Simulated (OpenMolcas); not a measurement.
# A workflow on ClF (SMILES FCl)

Wanted: a series of 9 runs (HF/ANO-L-MB, CASSCF(14,8)/ANO-L-VDZP, DMRG(14,8)/ANO-L-VDZP) of ClF. 

Program for the calculation: OpenMolcas 26.06.

**What is known from experiment.**

These values for the free ClF molecule come from reference works and suit a general check of a calculation better than a fine test.

The equilibrium Cl–F distance is given as $1.63$ Å [4], and a second compilation has $1.6281$ Å [5]. The two agree on rounding, and the equilibrium distance can be set directly beside a computed energy minimum.

For the bond dissociation energy, the compiled values are $61.0$ kcal/mol at 298 K [1], $60.5$ kcal/mol [2] and $60.3$ kcal/mol [3], a span of $0.7$ kcal/mol. A static bond energy computed without spin-orbit coupling lies above the 0 K dissociation energy by roughly 2 kcal/mol, about half of it zero-point energy and half the spin-orbit lowering of the free atoms, while the 298 K enthalpy is itself roughly 1 kcal/mol above the 0 K value.

The formation enthalpies agree less well. At 298 K one compilation gives $-13.5$ kcal/mol [10] and another $-50.3$ kJ/mol [11], or about $-12$ kcal/mol; an old value for 0 K is $-12.12 \pm 0.6$ kcal/mol [9]. The quantity hardly changes between these temperatures, so all three can be compared. Taken with the well-known enthalpies of the free atoms, the 298 K bond energy implies about $-13$ kcal/mol, which favours the more negative figure; the other two are doubtful.

The dipole moment is $0.88$ D [4] or $0.89$ D [6], which tests the magnitude of a computed dipole to about a hundredth of a debye.

The quadrupole coupling constant $eqQ$ of $^{35}$Cl is $-146.0$ MHz [8], and the same magnitude appears unsigned in another compilation [7]. A computed field gradient at chlorine must first be converted with a nuclear quadrupole moment, whose adopted value affects the comparison.

Sources

[1] a printed reference work, on bond dissociation energies of gaseous molecules
[2] a printed reference work, on bond properties of heteronuclear diatomic molecules
[3] a printed reference work, on bond lengths and energies of heteronuclear diatomics
[4] a printed reference work, on bond lengths and dipole moments of small molecules
[5] a printed reference work, on bond force constants and lengths of diatomic molecules
[6] a printed reference work, on preparation and properties of halogen fluorides
[7] a printed reference work, on nuclear quadrupole coupling in diatomic halides
[8] a printed reference work, on nuclear quadrupole coupling constants in molecules
[9] a printed reference work, on enthalpies of formation of small gas molecules
[10] a printed reference work, on thermodynamic properties of gaseous interhalogen compounds
[11] a printed reference work, on standard thermodynamic properties of inorganic substances

This is context; the session makes no direct comparison.

### Step 1. The molecule

The species is ClF (2 atoms), meant as a singlet with charge 0. As SMILES, `FCl`. The shape is that of a GFN2-xTB optimisation.

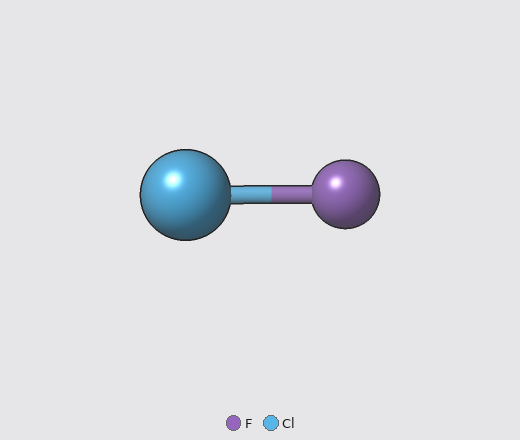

Viewed from a chosen angle; fluorine purple, chlorine blue.

### Step 2. A single-point energy at HF/ANO-L-MB (run 1)

Input file step1.input:

```
* ClF Hartree-Fock

&GATEWAY
  Coord
  2
  bohr
  F      0.00000000     0.00000000     0.00000000
  Cl     0.00000000     0.00000000     3.17899177
  Basis=ANO-L-MB
  Group=NoSym

&SEWARD

&SCF
  PrOrbitals=1 1
```

Command:

```
$ export MOLCAS_MEM=1860
$ pymolcas step1.input > step1.log
```

The program printed:

```text
--- Start Module: gateway ---
[...]
--- Stop Module: gateway /rc=_RC_ALL_IS_WELL_ ---
--- Start Module: seward ---
[...]
      Basis functions           14
--- Stop Module: seward /rc=_RC_ALL_IS_WELL_ ---
--- Start Module: scf ---
[...]
       Convergence after   6 Iterations
[...]
::    Total SCF energy                               -558.8249116810
[...]
      Total spin, S                                     0.0000000000
[...]
      Total electronic charge=   26.000000
      Total            charge=   -0.000000
[...]
      Dipole Moment (debye):
      Origin of the operator (angstrom)=    0.0000    0.0000    1.0900
                   X= -1.1382E-16               Y= -8.2186E-17               Z=  1.0485E+00           Total=  1.0485E+00
      Quadrupole Moment (debye*angstrom):
[...]
--- Stop Module: scf /rc=_RC_ALL_IS_WELL_ ---
[...]
```

It took 1.8 s on 1 thread of Arm Neoverse V1, shared host; peak memory 0.37 GiB.

### Step 3. The energy at CASSCF(14,8)/ANO-L-VDZP (run 2)

Input file step2.input:

```
* ClF CASSCF

&GATEWAY
  Coord
  2
  bohr
  F      0.00000000     0.00000000     0.00000000
  Cl     0.00000000     0.00000000     3.17899177
  Basis=ANO-L-MB
  Group=NoSym

&SEWARD

&RASSCF
  FileOrb=$CurrDir/step1.ScfOrb
  Spin=1
  Nactel=14 0 0
  Inactive=6
  Ras2=8
  OrbListing=Nothing
>>> COPY $Project.RunFile RUNFIL1
>>> COPY $Project.RasOrb INPORB

&GATEWAY
  Coord
  2
  bohr
  F      0.00000000     0.00000000     0.00000000
  Cl     0.00000000     0.00000000     3.17899177
  Basis=ANO-L-VDZP
  Group=NoSym

&SEWARD
>>> COPY $Project.RunFile RUNFIL2

&EXPBAS

&RASSCF
  FileOrb=$Project.ExpOrb
  Spin=1
  Nactel=14 0 0
  Inactive=6
  Ras2=8
  OrbListing=Nothing
  OrbAppear=Compact
```

Command:

```
$ export MOLCAS_MEM=1860
$ pymolcas step2.input > step2.log
```

The program printed:

```text
--- Start Module: gateway ---
[...]
--- Stop Module: gateway /rc=_RC_ALL_IS_WELL_ ---
[...]
      Basis functions           14
[...]
      Number of active orbitals                  8
[...]
      Spin quantum number                      0.0
[...]
      Active orbitals                            8
[...]
      Number of CSFs                            36
[...]
      Number of root(s) required                 1
[...]
      Convergence after  4 iterations
[...]
      printout of CI-coefficients larger than  0.05 for root  1
      energy=    -558.871858
      conf/sym  11111111     Coeff  Weight
             1  22222220  -0.97529 0.95119
            10  22220222   0.21433 0.04594
      Natural orbitals and occupation numbers for root  1
      sym 1:   1.999575   1.998689   1.999893   1.999893   1.908129   1.998103   1.998103   0.097615
      ************************************************************************************************************************
      *                                                    Final results                                                     *
[...]
::    RASSCF root number  1 Total energy:   -558.87185831
[...]
      Basis functions           32
[...]
--- Start Module: expbas ---
[...]
--- Stop Module: expbas /rc=_RC_ALL_IS_WELL_ ---
--- Start Module: rasscf ---
[...]
      Convergence after 10 iterations
[...]
      Natural orbitals and occupation numbers for root  1
      sym 1:   1.999546   1.998641   1.999742   1.999742   1.931873   1.999199   1.999199   0.072060
      ************************************************************************************************************************
      *                                                    Final results                                                     *
[...]
::    RASSCF root number  1 Total energy:   -558.93724544
[...]
      Total electronic charge=   26.000000
      Total            charge=   -0.000000
[...]
      Dipole Moment (debye):
      Origin of the operator (angstrom)=    0.0000    0.0000    1.0900
                   X=  8.9641E-13               Y=  8.2135E-14               Z=  1.1063E+00           Total=  1.1063E+00
      Quadrupole Moment (debye*angstrom):
[...]
--- Stop Module: rasscf /rc=_RC_ALL_IS_WELL_ ---
[...]
```

Wall time 4.2 s (1 thread of Arm Neoverse V1, shared host); peak memory 0.37 GiB.

Runs 3 to 5 aren't shown in full; the table further down has their settings and results.

### Step 4. The energy at DMRG(14,8)/ANO-L-VDZP (bond dimension 16) (run 6)

Input file step6.inp:

```
&GATEWAY
 Coord
 2
 bohr
 F      0.00000000     0.00000000     0.00000000
 Cl     0.00000000     0.00000000     3.17899177
 Basis
 ANO-L-VDZP
 Group
 NoSym

&SEWARD

&RASSCF
 FileOrb
 $CurrDir/step2.RasOrb
 Spin
 1
 Nactel
 14 0 0
 Inactive
 6
 Ras2
 8
 OrbListing
 Nothing
 OrbAppear
 Compact
 DMRG
 RGInput
 nsweeps = 6
 max_bond_dimension = 16
 EndRG
```

Command:

```
$ export MOLCAS_MEM=1860
$ pymolcas step6.inp > step6.log
```

The program printed:

```text
--- Start Module: gateway ---
[...]
--- Stop Module: gateway /rc=_RC_ALL_IS_WELL_ ---
--- Start Module: seward ---
[...]
      Basis functions           32
--- Stop Module: seward /rc=_RC_ALL_IS_WELL_ ---
[...]
--- Start Module: rasscf ---
[...]
      Number of active orbitals                  8
[...]
      Spin quantum number                      0.0
[...]
      Active orbitals                            8
[...]
      Jacobi-Davidson threshold                   0.100E-10
[...]
      Number of root(s) required                 1
[...]
      Convergence after  4 iterations
[...]
      Natural orbitals and occupation numbers for root  1
      sym 1:   1.999546   1.998641   1.999742   1.999742   1.931873   1.999199   1.999199   0.072060
      ************************************************************************************************************************
      *                                                    Final results                                                     *
[...]
::    RASSCF root number  1 Total energy:   -558.93724544
[...]
      Total electronic charge=   26.000000
      Total            charge=   -0.000000
[...]
      Dipole Moment (debye):
      Origin of the operator (angstrom)=    0.0000    0.0000    1.0900
                   X=  1.2617E-08               Y= -5.3544E-09               Z=  1.1063E+00           Total=  1.1063E+00
      Quadrupole Moment (debye*angstrom):
[...]
--- Stop Module: rasscf /rc=_RC_ALL_IS_WELL_ ---
[...]
```

It took 8.7 s on 1 thread of Arm Neoverse V1, shared host; peak memory 0.37 GiB.

Runs 7 to 8 aren't shown in full; the table further down has their settings and results.

### Step 5. The energy at DMRG(14,8)/ANO-L-VDZP (bond dimension 128) (run 9)

Input file step9.input:

```
&GATEWAY
Coord
2
bohr
F      0.00000000     0.00000000     0.00000000
Cl     0.00000000     0.00000000     3.17899177
Basis = ANO-L-VDZP
Group = NoSym
&SEWARD
&RASSCF
FileOrb = $CurrDir/step2.RasOrb
Spin = 1
Nactel = 14 0 0
Inactive = 6
Ras2 = 8
OrbListing = Nothing
OrbAppear = Compact
DMRG
RGInput
nsweeps = 6
max_bond_dimension = 128
EndRG
```

Command:

```
$ export MOLCAS_MEM=1860
$ pymolcas step9.input > step9.log
```

The program printed:

```text
--- Start Module: gateway ---
[...]
--- Stop Module: gateway /rc=_RC_ALL_IS_WELL_ ---
--- Start Module: seward ---
[...]
      Basis functions           32
--- Stop Module: seward /rc=_RC_ALL_IS_WELL_ ---
[...]
--- Start Module: rasscf ---
[...]
      Number of active orbitals                  8
[...]
      Spin quantum number                      0.0
[...]
      Active orbitals                            8
[...]
      Jacobi-Davidson threshold                   0.100E-10
[...]
      Number of root(s) required                 1
[...]
      Convergence after  4 iterations
[...]
      Natural orbitals and occupation numbers for root  1
      sym 1:   1.999546   1.998641   1.999742   1.999742   1.931873   1.999199   1.999199   0.072060
      ************************************************************************************************************************
      *                                                    Final results                                                     *
[...]
::    RASSCF root number  1 Total energy:   -558.93724544
[...]
      Total electronic charge=   26.000000
      Total            charge=   -0.000000
[...]
      Dipole Moment (debye):
      Origin of the operator (angstrom)=    0.0000    0.0000    1.0900
                   X=  1.2617E-08               Y= -5.3544E-09               Z=  1.1063E+00           Total=  1.1063E+00
      Quadrupole Moment (debye*angstrom):
[...]
--- Stop Module: rasscf /rc=_RC_ALL_IS_WELL_ ---
[...]
```

It took 9 s on 1 thread of Arm Neoverse V1, shared host; peak memory 0.37 GiB.

### Step 6. Overview of the runs

| run | level | active rule | inactive | number of roots | energy (Eh) | dipole moment (D) of the reference | wall time |
| --- | --- | --- | --- | --- | --- | --- | --- |
| 1 | HF/ANO-L-MB | – | – | – | -558.824912 | 1.05 | 1.8 s |
| 2 | CASSCF(14,8)/ANO-L-VDZP | full valence | 6 | 1 | -558.937245 | 1.11 | 4.2 s |
| 3 | DMRG(14,8)/ANO-L-VDZP (bond dimension 2) | full valence | 6 | 1 | -558.937245 | 1.11 | 9 s |
| 4 | DMRG(14,8)/ANO-L-VDZP (bond dimension 4) | full valence | 6 | 1 | -558.937245 | 1.11 | 9 s |
| 5 | DMRG(14,8)/ANO-L-VDZP (bond dimension 8) | full valence | 6 | 1 | -558.937245 | 1.11 | 9 s |
| 6 | DMRG(14,8)/ANO-L-VDZP (bond dimension 16) | full valence | 6 | 1 | -558.937245 | 1.11 | 8.7 s |
| 7 | DMRG(14,8)/ANO-L-VDZP (bond dimension 32) | full valence | 6 | 1 | -558.937245 | 1.11 | 9 s |
| 8 | DMRG(14,8)/ANO-L-VDZP (bond dimension 64) | full valence | 6 | 1 | -558.937245 | 1.11 | 9 s |
| 9 | DMRG(14,8)/ANO-L-VDZP (bond dimension 128) | full valence | 6 | 1 | -558.937245 | 1.11 | 9 s |

Convergence of the total energy of singlet ClF with the bond dimension, against the last point:

| bond dimension | from the last (mEh) | wall time |
| --- | --- | --- |
| 2 | +0.000 | 9 s |
| 4 | +0.000 | 9 s |
| 8 | +0.000 | 9 s |
| 16 | +0.000 | 8.7 s |
| 32 | +0.000 | 9 s |
| 64 | +0.000 | 9 s |
| 128 | +0.000 | 9 s |

Convergence of the dipole moment (CASSCF density) of singlet ClF with the bond dimension, against the last point:

| bond dimension | from the last (D) | wall time |
| --- | --- | --- |
| 2 | +0.0000 | 9 s |
| 4 | +0.0000 | 9 s |
| 8 | +0.0000 | 9 s |
| 16 | +0.0000 | 8.7 s |
| 32 | +0.0000 | 9 s |
| 64 | +0.0000 | 9 s |
| 128 | +0.0000 | 9 s |

### Step 7. Outcome

| quantity | value |
| --- | --- |
| run 9, DMRG(14,8)/ANO-L-VDZP: total energy | -558.93725 Eh |
| run 9, DMRG(14,8)/ANO-L-VDZP: dipole moment (CASSCF density) | 1.11 D |

All runs together took 69 s, the longest 9 s.
